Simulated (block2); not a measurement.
# GeF2 (SMILES [F][Ge][F]) at DMRG/STO-6G

Aim: the vertical singlet–triplet gap of GeF2 at DMRG/STO-6G, from 2 runs. The job is set up through a Python script.

The results are computed with block2 0.5.4.

2 further runs of the same task are left out: 1 that didn't finish, 1 set aside as unsound or not needed.

**Experimental background.**

Gas-phase and matrix data for the germanium difluoride molecule, GeF₂

All values here are compiled in reference works and describe the single GeF₂ molecule, not the solid difluoride. The structure is the best established part. Microwave spectroscopy of the gas gives an equilibrium Ge–F bond length of 1.7321 Å [3] and an equilibrium F–Ge–F angle of 97.17° [3] or 97.15° [4]. Being equilibrium parameters, they can be set directly beside a computed energy minimum. The electric dipole moment of the gas-phase molecule is 2.61 D [2].

The electronic origin T₀₀ of the lowest-lying ³B₁ state, measured from the ¹A₁ ground state by electronic spectroscopy of the gas, is 30582.7 cm⁻¹ [5]. It connects the vibrational ground levels of the two states and is neither a vertical excitation energy nor a difference between potential minima.

For the molecule held in a matrix, two sets of stretching wavenumbers are compiled. One places the symmetric stretch ν₁ at 692 cm⁻¹ and the antisymmetric stretch ν₃ at 663 cm⁻¹ [6]; the other has 685 and 655 cm⁻¹ [7]. The sets differ by 7 to 8 cm⁻¹, but in both the symmetric stretch is the higher of the two. The bend ν₂ is given as 263 cm⁻¹ [7], a value that may come from gas-phase work rather than from a matrix. Anharmonicity lowers the observed stretching fundamentals by roughly 1% relative to computed harmonic wavenumbers.

The enthalpy of formation of the gas from the elements at 298 K is −574 ± 20 kJ/mol [1]. An uncertainty of that size, about 0.2 eV per molecule, allows only a coarse check on computed energies.

Sources

[1] a printed reference work, on enthalpies of formation of free radicals
[2] a printed reference work, on electric dipole moments of small molecules
[3] a printed reference work, on gas-phase molecular structures, bond lengths and angles
[4] a printed reference work, on gas-phase structures of small inorganic molecules
[5] a printed reference work, on spectroscopy of triatomic heavy carbene analogs
[6] a printed reference work, on vibrational frequencies of triatomic metal halide molecules
[7] a printed reference work, on vibrational frequencies of triatomic metal halides

This is context; the session makes no direct comparison.

## Step 1: The structure to begin with

GeF2: 3 atoms, total charge 0, spin state singlet. SMILES: `[F][Ge][F]`. Geometry: relaxed at PBE0-D4/def2-TZVP.

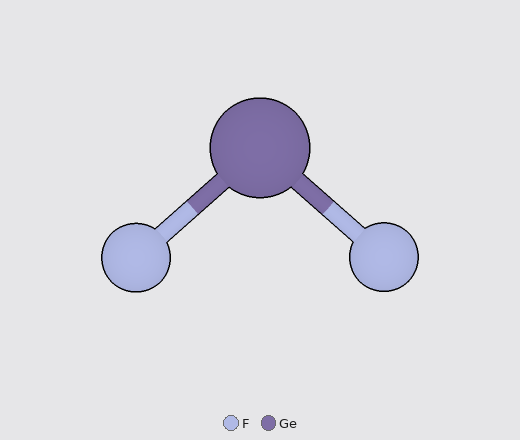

Viewed from a chosen angle; fluorine light blue, germanium purple.

## Step 2: The energy at DMRG/STO-6G

Contents of mol.xyz:

```xyz
3
F2Ge
F     -0.675900    -1.101800    -0.497500
Ge     0.637500    -0.295200     0.320200
F      0.027600     1.332100     0.164100
```

Contents of block2_dmrg.py:

```python
import numpy as np
from pyscf import cc, dft, gto, mcscf, mp, scf
from pyblock2._pyscf.ao2mo import integrals as itg
from pyblock2.driver.core import DMRGDriver, SymmetryTypes

mol = gto.M(atom="mol.xyz", basis="sto-6g", verbose=3)
print("basis functions = %d" % (mol.nao))
mf = scf.RHF(mol)
mf.conv_tol = 1e-10
mf.max_cycle = 200
mf.kernel()
if not mf.converged:
    mf = mf.newton().run(mf.mo_coeff, mf.mo_occ)
print(f"SCF energy = {mf.e_tot:.10f}")
# single-reference ladder for comparison
ref = mf
pt = mp.MP2(ref, frozen=11).run()
mycc = cc.CCSD(ref, frozen=11)
mycc.max_cycle = 150
mycc.kernel()
print("MP2 total energy = %.10f" % (pt.e_tot))
if mycc.converged:
    print("E(CCSD) = %.10f" % (mycc.e_tot))
    print(f"E(CCSD(T)) = {mycc.e_tot + mycc.ccsd_t():.10f}")
    print("T1 = %.4f" % (mycc.get_t1_diagnostic()))
# a few density functionals on the same geometry and basis
ks = dft.RKS(mol, xc="revpbe").set(conv_tol=1e-9, verbose=3).run()
if ks.converged:
    print(f"E(revPBE) = {ks.e_tot:.8f}")
ks = dft.RKS(mol, xc="bhandhlyp").set(conv_tol=1e-9, verbose=3).run()
if ks.converged:
    print("E(BHLYP) = %.8f" % (ks.e_tot))
ks = dft.RKS(mol, xc="wb97x").set(conv_tol=1e-9, verbose=3).run()
if ks.converged:
    print("E(wB97X) = %.8f" % (ks.e_tot))
ks = dft.RKS(mol, xc="b3lyp").set(conv_tol=1e-9, verbose=3).run()
if ks.converged:
    print("E(B3LYP) = %.8f" % (ks.e_tot))
# CCSD natural orbitals
occ_no, mo = mcscf.addons.make_natural_orbitals(cc.CCSD(mf, frozen=11).run())
mf.mo_coeff = mo
ncas, n_elec, spin, ecore, h1e, g2e, orb_sym = itg.get_rhf_integrals(mf, ncore=11, ncas=17, pg_symm=False, g2e_symm=8)
driver = DMRGDriver(scratch="./tmp", symm_type=SymmetryTypes.SU2, stack_mem=1500 << 20, n_threads=1)
driver.initialize_system(n_sites=ncas, n_elec=n_elec, spin=spin, orb_sym=orb_sym)
mpo = driver.get_qc_mpo(h1e=h1e, g2e=g2e, ecore=ecore, iprint=1)
occs = np.array([1.7] * 14 + [0.3] * 3)
ket = driver.get_random_mps(tag="GS", bond_dim=75, nroots=1, occs=occs)
bond_dims = [75] * 3 + [150] * 4
noises = [0.0001] * 3 + [1e-05] * 4 + [0]
thrds = [1e-09] * 7
e = driver.dmrg(mpo, ket, n_sweeps=13, tol=1e-06, bond_dims=bond_dims, noises=noises, thrds=thrds, iprint=2)
ms, dws, es = driver.get_dmrg_results()
print("max discarded weight = %.3e" % (dws[-1]))
print("final energy = %.10f" % (e))
dm1 = driver.get_1pdm(ket)
print("occupation numbers =", np.round(np.linalg.eigvalsh(dm1)[::-1], 5).tolist())
c_act = mf.mo_coeff[:, 11:28]
dm_ao = c_act @ dm1 @ c_act.T + 2 * mf.mo_coeff[:, :11] @ mf.mo_coeff[:, :11].T
print("dipole / D =", np.round(scf.hf.dip_moment(mol, dm_ao, verbose=0), 4).tolist())
print(f"largest bipartite entropy = {max(driver.get_bipartite_entanglement(ket)):.4f}")
csf, coef = driver.get_csf_coefficients(ket, cutoff=0.08, iprint=1)
print("leading coefficient squared = %.4f" % (np.max(np.abs(coef)) ** 2))
# FCI check
ci = mcscf.CASCI(mf, 17, (14, 14))
ci.fix_spin_(ss=0)
ci.fcisolver.conv_tol = 1e-10
ci.fcisolver.max_cycle = 200
ci.kernel()
print(f"FCI energy = {ci.e_tot:.10f}")
```

Launch:

```
$ python block2_dmrg.py
```

What it wrote:

```text
basis functions = 28
converged SCF energy = -2262.18764308016
SCF energy = -2262.1876430802
E(RMP2) = -2262.2614918782  E_corr = -0.0738487980356561
E(SCS-RMP2) = -2262.262996536  E_corr = -0.0753534558368707
E(CCSD) = -2262.274428283453  E_corr = -0.08678520329033999
MP2 total energy = -2262.2614918782
E(CCSD) = -2262.2744282835
CCSD(T) correction = -0.0109311803235368
E(CCSD(T)) = -2262.2853594638
T1 = 0.0206
converged SCF energy = -2264.0334501391
E(revPBE) = -2264.03345014
converged SCF energy = -2264.26014605778
E(BHLYP) = -2264.26014606
converged SCF energy = -2264.27992656819
E(wB97X) = -2264.27992657
converged SCF energy = -2264.23216773181
E(B3LYP) = -2264.23216773
E(CCSD) = -2262.274428283453  E_corr = -0.08678520329033999
integral symmetrize error =  0.0
integral cutoff error =  0.0
mpo terms =      45611

Build MPO | Nsites =    17 | Nterms =      45611 | Algorithm = FastBIP | Cutoff = 1.00e-20
 Site =     0 /    17 .. Mmpo =    13 DW = 0.00e+00 NNZ =       13 SPT = 0.0000 Tmvc = 0.007 T = 0.034
 Site =     1 /    17 .. Mmpo =    46 DW = 0.00e+00 NNZ =       54 SPT = 0.9097 Tmvc = 0.025 T = 0.094
 Site =     2 /    17 .. Mmpo =    78 DW = 0.00e+00 NNZ =      821 SPT = 0.7712 Tmvc = 0.037 T = 0.132
 Site =     3 /    17 .. Mmpo =   108 DW = 0.00e+00 NNZ =     1059 SPT = 0.8743 Tmvc = 0.035 T = 0.162
 Site =     4 /    17 .. Mmpo =   146 DW = 0.00e+00 NNZ =     1607 SPT = 0.8981 Tmvc = 0.014 T = 0.051
 Site =     5 /    17 .. Mmpo =   192 DW = 0.00e+00 NNZ =     2211 SPT = 0.9211 Tmvc = 0.010 T = 0.047
 Site =     6 /    17 .. Mmpo =   246 DW = 0.00e+00 NNZ =     2827 SPT = 0.9401 Tmvc = 0.013 T = 0.045
 Site =     7 /    17 .. Mmpo =   308 DW = 0.00e+00 NNZ =     3437 SPT = 0.9546 Tmvc = 0.025 T = 0.079
 Site =     8 /    17 .. Mmpo =   308 DW = 0.00e+00 NNZ =    19619 SPT = 0.7932 Tmvc = 0.029 T = 0.118
 Site =     9 /    17 .. Mmpo =   246 DW = 0.00e+00 NNZ =     3405 SPT = 0.9551 Tmvc = 0.006 T = 0.030
 Site =    10 /    17 .. Mmpo =   192 DW = 0.00e+00 NNZ =     2805 SPT = 0.9406 Tmvc = 0.005 T = 0.024
 Site =    11 /    17 .. Mmpo =   146 DW = 0.00e+00 NNZ =     2215 SPT = 0.9210 Tmvc = 0.004 T = 0.019
 Site =    12 /    17 .. Mmpo =   108 DW = 0.00e+00 NNZ =     1602 SPT = 0.8984 Tmvc = 0.003 T = 0.014
 Site =    13 /    17 .. Mmpo =    78 DW = 0.00e+00 NNZ =     1060 SPT = 0.8742 Tmvc = 0.002 T = 0.010
 Site =    14 /    17 .. Mmpo =    48 DW = 0.00e+00 NNZ =      841 SPT = 0.7754 Tmvc = 0.001 T = 0.007
 Site =    15 /    17 .. Mmpo =    14 DW = 0.00e+00 NNZ =       55 SPT = 0.9182 Tmvc = 0.000 T = 0.001
 Site =    16 /    17 .. Mmpo =     1 DW = 0.00e+00 NNZ =       14 SPT = 0.0000 Tmvc = 0.000 T = 0.000
Ttotal =      0.868 Tmvc-total = 0.217 MPO bond dimension =   308 MaxDW = 0.00e+00
NNZ =        43645 SIZE =       453941 SPT = 0.9039

Rank =     0 Ttotal =      0.875 MPO method = FastBipartite bond dimension =     308 NNZ =        43645 SIZE =       453941 SPT = 0.9039
Environment initialization | Nsites =    17 | Center =     0
 INIT-R <-- Site =   14 ..  Bmem =   200 B Rmem =   200 B T = 0.00
 INIT-R <-- Site =   13 ..  Bmem = 5.56 KB Rmem = 5.01 KB T = 0.00
 INIT-R <-- Site =   12 ..  Bmem = 89.5 KB Rmem = 42.4 KB T = 0.01
 INIT-R <-- Site =   11 ..  Bmem =  608 KB Rmem =  375 KB T = 0.02
 INIT-R <-- Site =   10 ..  Bmem = 5.29 MB Rmem = 1.15 MB T = 0.07
 INIT-R <-- Site =    9 ..  Bmem = 15.6 MB Rmem = 1.51 MB T = 0.12
 INIT-R <-- Site =    8 ..  Bmem = 19.7 MB Rmem = 1.91 MB T = 0.15
 INIT-R <-- Site =    7 ..  Bmem = 24.2 MB Rmem = 2.37 MB T = 0.32
 INIT-R <-- Site =    6 ..  Bmem = 24.1 MB Rmem = 2.29 MB T = 1.75
 INIT-R <-- Site =    5 ..  Bmem = 18.7 MB Rmem = 1.83 MB T = 0.30
 INIT-R <-- Site =    4 ..  Bmem = 14.6 MB Rmem = 1.49 MB T = 0.14
 INIT-R <-- Site =    3 ..  Bmem = 11.7 MB Rmem = 1.10 MB T = 0.14
 INIT-R <-- Site =    2 ..  Bmem = 8.42 MB Rmem =  875 KB T = 0.06
 INIT-R <-- Site =    1 ..  Bmem = 6.47 MB Rmem =  652 KB T = 0.05
 INIT-R <-- Site =    0 ..  Bmem = 3.66 MB Rmem =  378 KB T = 0.10
Time init sweep =        3.236 | MaxBmem = 24.2 MB | MaxRmem = 2.37 MB
 | Tread = 0.000 | Twrite = 0.093 | Tfpread = 0.000 | Tfpwrite = 0.089 | data = 15.9 MB | cpsd = 12.5 MB | Tasync = 0.000

[... 4 lines left out ...]
 --> Site =    3-   4 .. Mmps =   21 Ndav =  54 E =  -2261.1088080329 Error = 0.00e+00 FLOPS = 2.75e+08 Tdav = 0.13 T = 0.33
[... 3 lines left out ...]
 --> Site =    7-   8 .. Mmps =   75 Ndav =  60 E =  -2261.4125003540 Error = 2.27e-10 FLOPS = 1.44e+09 Tdav = 0.59 T = 2.11
[... 3 lines left out ...]
 --> Site =   11-  12 .. Mmps =   75 Ndav =  20 E =  -2262.2676107473 Error = 5.82e-08 FLOPS = 2.76e+09 Tdav = 0.09 T = 0.47
[... 3 lines left out ...]
 --> Site =   15-  16 .. Mmps =   18 Ndav =   1 E =  -2262.2791546429 Error = 8.03e-22 FLOPS = 1.11e+08 Tdav = 0.00 T = 0.03
[... 12 lines left out ...]
 <-- Site =   12-  13 .. Mmps =   75 Ndav =  11 E =  -2262.2807502986 Error = 1.10e-05 FLOPS = 2.32e+09 Tdav = 0.10 T = 0.36
[... 3 lines left out ...]
 <-- Site =    8-   9 .. Mmps =   75 Ndav =   8 E =  -2262.2862643278 Error = 7.56e-08 FLOPS = 1.12e+09 Tdav = 0.69 T = 2.48
[... 3 lines left out ...]
 <-- Site =    4-   5 .. Mmps =   75 Ndav =   3 E =  -2262.2865533833 Error = 9.02e-10 FLOPS = 1.74e+09 Tdav = 0.01 T = 0.27
[... 3 lines left out ...]
 <-- Site =    0-   1 .. Mmps =   13 Ndav =   1 E =  -2262.2865535289 Error = 7.92e-21 FLOPS = 1.07e+08 Tdav = 0.00 T = 0.02
[... 12 lines left out ...]
 --> Site =    3-   4 .. Mmps =   63 Ndav =   1 E =  -2262.2865535289 Error = 4.56e-21 FLOPS = 9.36e+08 Tdav = 0.00 T = 0.22
[... 3 lines left out ...]
 --> Site =    7-   8 .. Mmps =   75 Ndav =   4 E =  -2262.2865537027 Error = 1.71e-08 FLOPS = 1.51e+09 Tdav = 0.16 T = 1.45
[... 3 lines left out ...]
 --> Site =   11-  12 .. Mmps =   75 Ndav =  10 E =  -2262.2867290119 Error = 1.81e-05 FLOPS = 4.57e+09 Tdav = 0.13 T = 0.40
[... 3 lines left out ...]
 --> Site =   15-  16 .. Mmps =   17 Ndav =   1 E =  -2262.2867926267 Error = 5.51e-21 FLOPS = 3.00e+08 Tdav = 0.00 T = 0.02
[... 12 lines left out ...]
 <-- Site =   12-  13 .. Mmps =  110 Ndav =   7 E =  -2262.2868221485 Error = 0.00e+00 FLOPS = 2.51e+09 Tdav = 0.05 T = 0.26
[... 3 lines left out ...]
 <-- Site =    8-   9 .. Mmps =  150 Ndav =   6 E =  -2262.2869378835 Error = 5.12e-09 FLOPS = 3.56e+09 Tdav = 0.59 T = 2.58
[... 3 lines left out ...]
 <-- Site =    4-   5 .. Mmps =  150 Ndav =   2 E =  -2262.2869393325 Error = 9.87e-12 FLOPS = 1.10e+09 Tdav = 0.11 T = 0.88
[... 3 lines left out ...]
 <-- Site =    0-   1 .. Mmps =   12 Ndav =   1 E =  -2262.2869393342 Error = 9.37e-21 FLOPS = 9.83e+07 Tdav = 0.00 T = 0.03
[... 12 lines left out ...]
 --> Site =    3-   4 .. Mmps =   80 Ndav =   1 E =  -2262.2869393342 Error = 0.00e+00 FLOPS = 2.03e+09 Tdav = 0.01 T = 0.27
[... 3 lines left out ...]
 --> Site =    7-   8 .. Mmps =  150 Ndav =   3 E =  -2262.2869393575 Error = 9.56e-10 FLOPS = 5.59e+09 Tdav = 0.30 T = 4.67
[... 3 lines left out ...]
 --> Site =   11-  12 .. Mmps =  150 Ndav =   6 E =  -2262.2869451436 Error = 1.94e-07 FLOPS = 6.28e+09 Tdav = 0.19 T = 0.69
[... 3 lines left out ...]
 --> Site =   15-  16 .. Mmps =   18 Ndav =   1 E =  -2262.2869446797 Error = 3.14e-21 FLOPS = 2.39e+08 Tdav = 0.00 T = 0.05
[... 12 lines left out ...]
 <-- Site =   12-  13 .. Mmps =  110 Ndav =   1 E =  -2262.2869446797 Error = 0.00e+00 FLOPS = 3.33e+09 Tdav = 0.02 T = 0.66
[... 3 lines left out ...]
 <-- Site =    8-   9 .. Mmps =  150 Ndav =   4 E =  -2262.2869444299 Error = 1.57e-08 FLOPS = 6.63e+09 Tdav = 0.46 T = 4.45
[... 2 lines left out ...]
 <-- Site =    5-   6 .. Mmps =  150 Ndav =   2 E =  -2262.2869444142 Error = 1.15e-10 FLOPS = 2.80e+09 Tdav = 0.12 T = 0.94
 <-- Site =    4-   5 .. Mmps =  150 Ndav =   1 E =  -2262.2869444140 Error = 1.44e-11 FLOPS = 3.35e+09 Tdav = 0.02 T = 0.53
 <-- Site =    3-   4 .. Mmps =  150 Ndav =   1 E =  -2262.2869444140 Error = 7.12e-13 FLOPS = 1.98e+09 Tdav = 0.01 T = 0.30
 <-- Site =    2-   3 .. Mmps =  150 Ndav =   1 E =  -2262.2869444140 Error = 7.19e-18 FLOPS = 1.51e+09 Tdav = 0.00 T = 0.21
 <-- Site =    1-   2 .. Mmps =   61 Ndav =   1 E =  -2262.2869444140 Error = 6.81e-21 FLOPS = 8.38e+08 Tdav = 0.00 T = 0.22
 <-- Site =    0-   1 .. Mmps =   13 Ndav =   1 E =  -2262.2869444140 Error = 3.91e-21 FLOPS = 1.92e+08 Tdav = 0.00 T = 0.03
[... 8 lines left out ...]
Sweep =    6 | Direction =  forward | Bond dimension =  150 | Noise =  1.00e-05 | Dav threshold =  1.00e-09
 --> Site =    0-   1 .. Mmps =    3 Ndav =   1 E =  -2262.2869444140 Error = 0.00e+00 FLOPS = 1.02e+08 Tdav = 0.00 T = 0.02
 --> Site =    1-   2 .. Mmps =   10 Ndav =   1 E =  -2262.2869444140 Error = 0.00e+00 FLOPS = 8.47e+08 Tdav = 0.00 T = 0.18
 --> Site =    2-   3 .. Mmps =   31 Ndav =   1 E =  -2262.2869444140 Error = 0.00e+00 FLOPS = 1.06e+09 Tdav = 0.01 T = 0.26
 --> Site =    3-   4 .. Mmps =   80 Ndav =   1 E =  -2262.2869444140 Error = 0.00e+00 FLOPS = 2.22e+09 Tdav = 0.01 T = 0.31
 --> Site =    4-   5 .. Mmps =  150 Ndav =   1 E =  -2262.2869444140 Error = 4.39e-16 FLOPS = 1.57e+09 Tdav = 0.04 T = 0.77
 --> Site =    5-   6 .. Mmps =  150 Ndav =   1 E =  -2262.2869444140 Error = 7.78e-12 FLOPS = 3.33e+09 Tdav = 0.05 T = 1.11
 --> Site =    6-   7 .. Mmps =  150 Ndav =   2 E =  -2262.2869444150 Error = 1.99e-10 FLOPS = 5.46e+09 Tdav = 0.13 T = 1.29
 --> Site =    7-   8 .. Mmps =  150 Ndav =   2 E =  -2262.2869444205 Error = 1.22e-09 FLOPS = 6.18e+09 Tdav = 0.18 T = 3.73
 --> Site =    8-   9 .. Mmps =  150 Ndav =   3 E =  -2262.2869444517 Error = 7.29e-09 FLOPS = 7.71e+09 Tdav = 0.29 T = 4.13
 --> Site =    9-  10 .. Mmps =  150 Ndav =   4 E =  -2262.2869446339 Error = 5.06e-08 FLOPS = 7.44e+09 Tdav = 0.30 T = 1.46
 --> Site =   10-  11 .. Mmps =  150 Ndav =   5 E =  -2262.2869456288 Error = 2.64e-07 FLOPS = 7.80e+09 Tdav = 0.31 T = 1.80
 --> Site =   11-  12 .. Mmps =  150 Ndav =   5 E =  -2262.2869455638 Error = 1.94e-07 FLOPS = 5.45e+09 Tdav = 0.19 T = 0.78
 --> Site =   12-  13 .. Mmps =  150 Ndav =   3 E =  -2262.2869450977 Error = 1.28e-08 FLOPS = 3.56e+09 Tdav = 0.05 T = 0.41
 --> Site =   13-  14 .. Mmps =  150 Ndav =   1 E =  -2262.2869450977 Error = 3.28e-09 FLOPS = 1.65e+09 Tdav = 0.01 T = 0.30
 --> Site =   14-  15 .. Mmps =   81 Ndav =   1 E =  -2262.2869450977 Error = 2.17e-20 FLOPS = 5.35e+08 Tdav = 0.00 T = 0.29
 --> Site =   15-  16 .. Mmps =   18 Ndav =   1 E =  -2262.2869450977 Error = 3.93e-23 FLOPS = 2.52e+08 Tdav = 0.00 T = 0.04
Time elapsed =     99.745 | E =   -2262.2869456288 | DE = -3.70e-07 | DW = 2.63817e-07
Time sweep =       16.860 | 9.57 GFLOP/SWP
 | Dmem = 8.42 MB (3%) | Imem = 59.8 KB (97%) | Hmem = 182 MB | Wmem = 155 KB | Pmem = 1.66 MB
 | Tread = 0.297 | Twrite = 0.291 | Tfpread = 0.291 | Tfpwrite = 0.285 | Tmporead = 0.000
 | data = 52.9 MB | cpsd = 41.4 MB | Tasync = 0.000
 | Trot = 0.540 | Tctr = 0.006 | Tint = 0.004 | Tmid = 0.000 | Tdctr = 0.175 | Tdiag = 0.078 | Tinfo = 0.037
 | Teff = 13.472 | Tprt = 0.309 | Teig = 1.583 | Tblk = 15.924 | Tmve = 0.929 | Tdm = 0.033 | Tsplt = 0.068 | Tsvd = 0.000 | Torth = 0.000

Sweep =    7 | Direction = backward | Bond dimension =  150 | Noise =  0.00e+00 | Dav threshold =  1.00e-07
 <-- Site =   15-  16 .. Mmps =    3 Ndav =   1 E =  -2262.2869450977 Error = 0.00e+00 FLOPS = 2.09e+08 Tdav = 0.00 T = 0.03
 <-- Site =   14-  15 .. Mmps =   10 Ndav =   1 E =  -2262.2869450977 Error = 0.00e+00 FLOPS = 7.68e+08 Tdav = 0.00 T = 0.17
 <-- Site =   13-  14 .. Mmps =   35 Ndav =   1 E =  -2262.2869450977 Error = 0.00e+00 FLOPS = 1.78e+09 Tdav = 0.01 T = 0.24
 <-- Site =   12-  13 .. Mmps =   98 Ndav =   1 E =  -2262.2869450977 Error = 9.18e-21 FLOPS = 2.89e+09 Tdav = 0.02 T = 0.36
 <-- Site =   11-  12 .. Mmps =  150 Ndav =   3 E =  -2262.2869455607 Error = 1.23e-07 FLOPS = 6.17e+09 Tdav = 0.10 T = 0.56
 <-- Site =   10-  11 .. Mmps =  150 Ndav =   3 E =  -2262.2869459480 Error = 2.37e-07 FLOPS = 6.68e+09 Tdav = 0.23 T = 1.51
 <-- Site =    9-  10 .. Mmps =  150 Ndav =   2 E =  -2262.2869453193 Error = 4.10e-08 FLOPS = 6.56e+09 Tdav = 0.19 T = 2.04
 <-- Site =    8-   9 .. Mmps =  150 Ndav =   2 E =  -2262.2869452031 Error = 4.05e-09 FLOPS = 6.47e+09 Tdav = 0.25 T = 3.95
 <-- Site =    7-   8 .. Mmps =  150 Ndav =   1 E =  -2262.2869451868 Error = 4.06e-19 FLOPS = 2.50e+09 Tdav = 0.27 T = 6.37
 <-- Site =    6-   7 .. Mmps =  150 Ndav =   1 E =  -2262.2869451868 Error = 1.75e-20 FLOPS = 6.98e+09 Tdav = 0.06 T = 1.27
 <-- Site =    5-   6 .. Mmps =  142 Ndav =   1 E =  -2262.2869451868 Error = 1.38e-20 FLOPS = 2.81e+09 Tdav = 0.09 T = 1.86
 <-- Site =    4-   5 .. Mmps =   99 Ndav =   1 E =  -2262.2869451868 Error = 1.06e-20 FLOPS = 5.03e+09 Tdav = 0.02 T = 0.53
 <-- Site =    3-   4 .. Mmps =   62 Ndav =   1 E =  -2262.2869451868 Error = 1.17e-20 FLOPS = 1.93e+09 Tdav = 0.01 T = 0.23
 <-- Site =    2-   3 .. Mmps =   32 Ndav =   1 E =  -2262.2869451868 Error = 3.22e-21 FLOPS = 8.71e+08 Tdav = 0.00 T = 0.11
 <-- Site =    1-   2 .. Mmps =   11 Ndav =   1 E =  -2262.2869451868 Error = 1.69e-21 FLOPS = 2.17e+08 Tdav = 0.00 T = 0.07
 <-- Site =    0-   1 .. Mmps =    3 Ndav =   1 E =  -2262.2869451868 Error = 1.15e-20 FLOPS = 7.48e+06 Tdav = 0.00 T = 0.03
Time elapsed =    119.093 | E =   -2262.2869459480 | DE = -3.19e-07 | DW = 2.37152e-07
Time sweep =       19.347 | 6.07 GFLOP/SWP
 | Dmem = 8.43 MB (3%) | Imem = 59.8 KB (97%) | Hmem = 185 MB | Wmem = 159 KB | Pmem = 0 B
 | Tread = 0.206 | Twrite = 0.340 | Tfpread = 0.204 | Tfpwrite = 0.317 | Tmporead = 0.000
 | data = 46.0 MB | cpsd = 34.4 MB | Tasync = 0.000
 | Trot = 0.581 | Tctr = 0.002 | Tint = 0.016 | Tmid = 0.000 | Tdctr = 0.010 | Tdiag = 0.131 | Tinfo = 0.031
 | Teff = 16.539 | Tprt = 0.000 | Teig = 1.247 | Tblk = 18.326 | Tmve = 1.017 | Tdm = 0.002 | Tsplt = 0.064 | Tsvd = 0.000 | Torth = 0.000

max discarded weight = 2.372e-07
final energy = -2262.2869459480
occupation numbers = [1.99994, 1.99991, 1.99991, 1.99986, 1.99979, 1.99971, 1.99968, 1.99465, 1.9933, 1.98024, 1.97321, 1.9682, 1.95845, 1.94027, 0.08357, 0.05668, 0.05263]
dipole / D = [0.1818, -0.0777, 0.092]
largest bipartite entropy = 0.5283
DTRIE T =      0.004
Number of CSF =          2 (cutoff =      0.08)
Sum of weights of included CSF =    0.915739024222951

CSF          0 22222222222222000  =    0.953105458830639
CSF          1 22222222222220200  =   -0.085609628957186
leading coefficient squared = 0.9084
CASCI E = -2262.28694739762  E(CI) = -207.571718707948  S^2 = 0.0000000
FCI energy = -2262.2869473976
```

Wall time 4.1 min (1 thread of Intel Xeon at 2.50GHz (Skylake/Cascade Lake), shared host); peak memory 0.5 GiB.

[end of part 1 of 2]
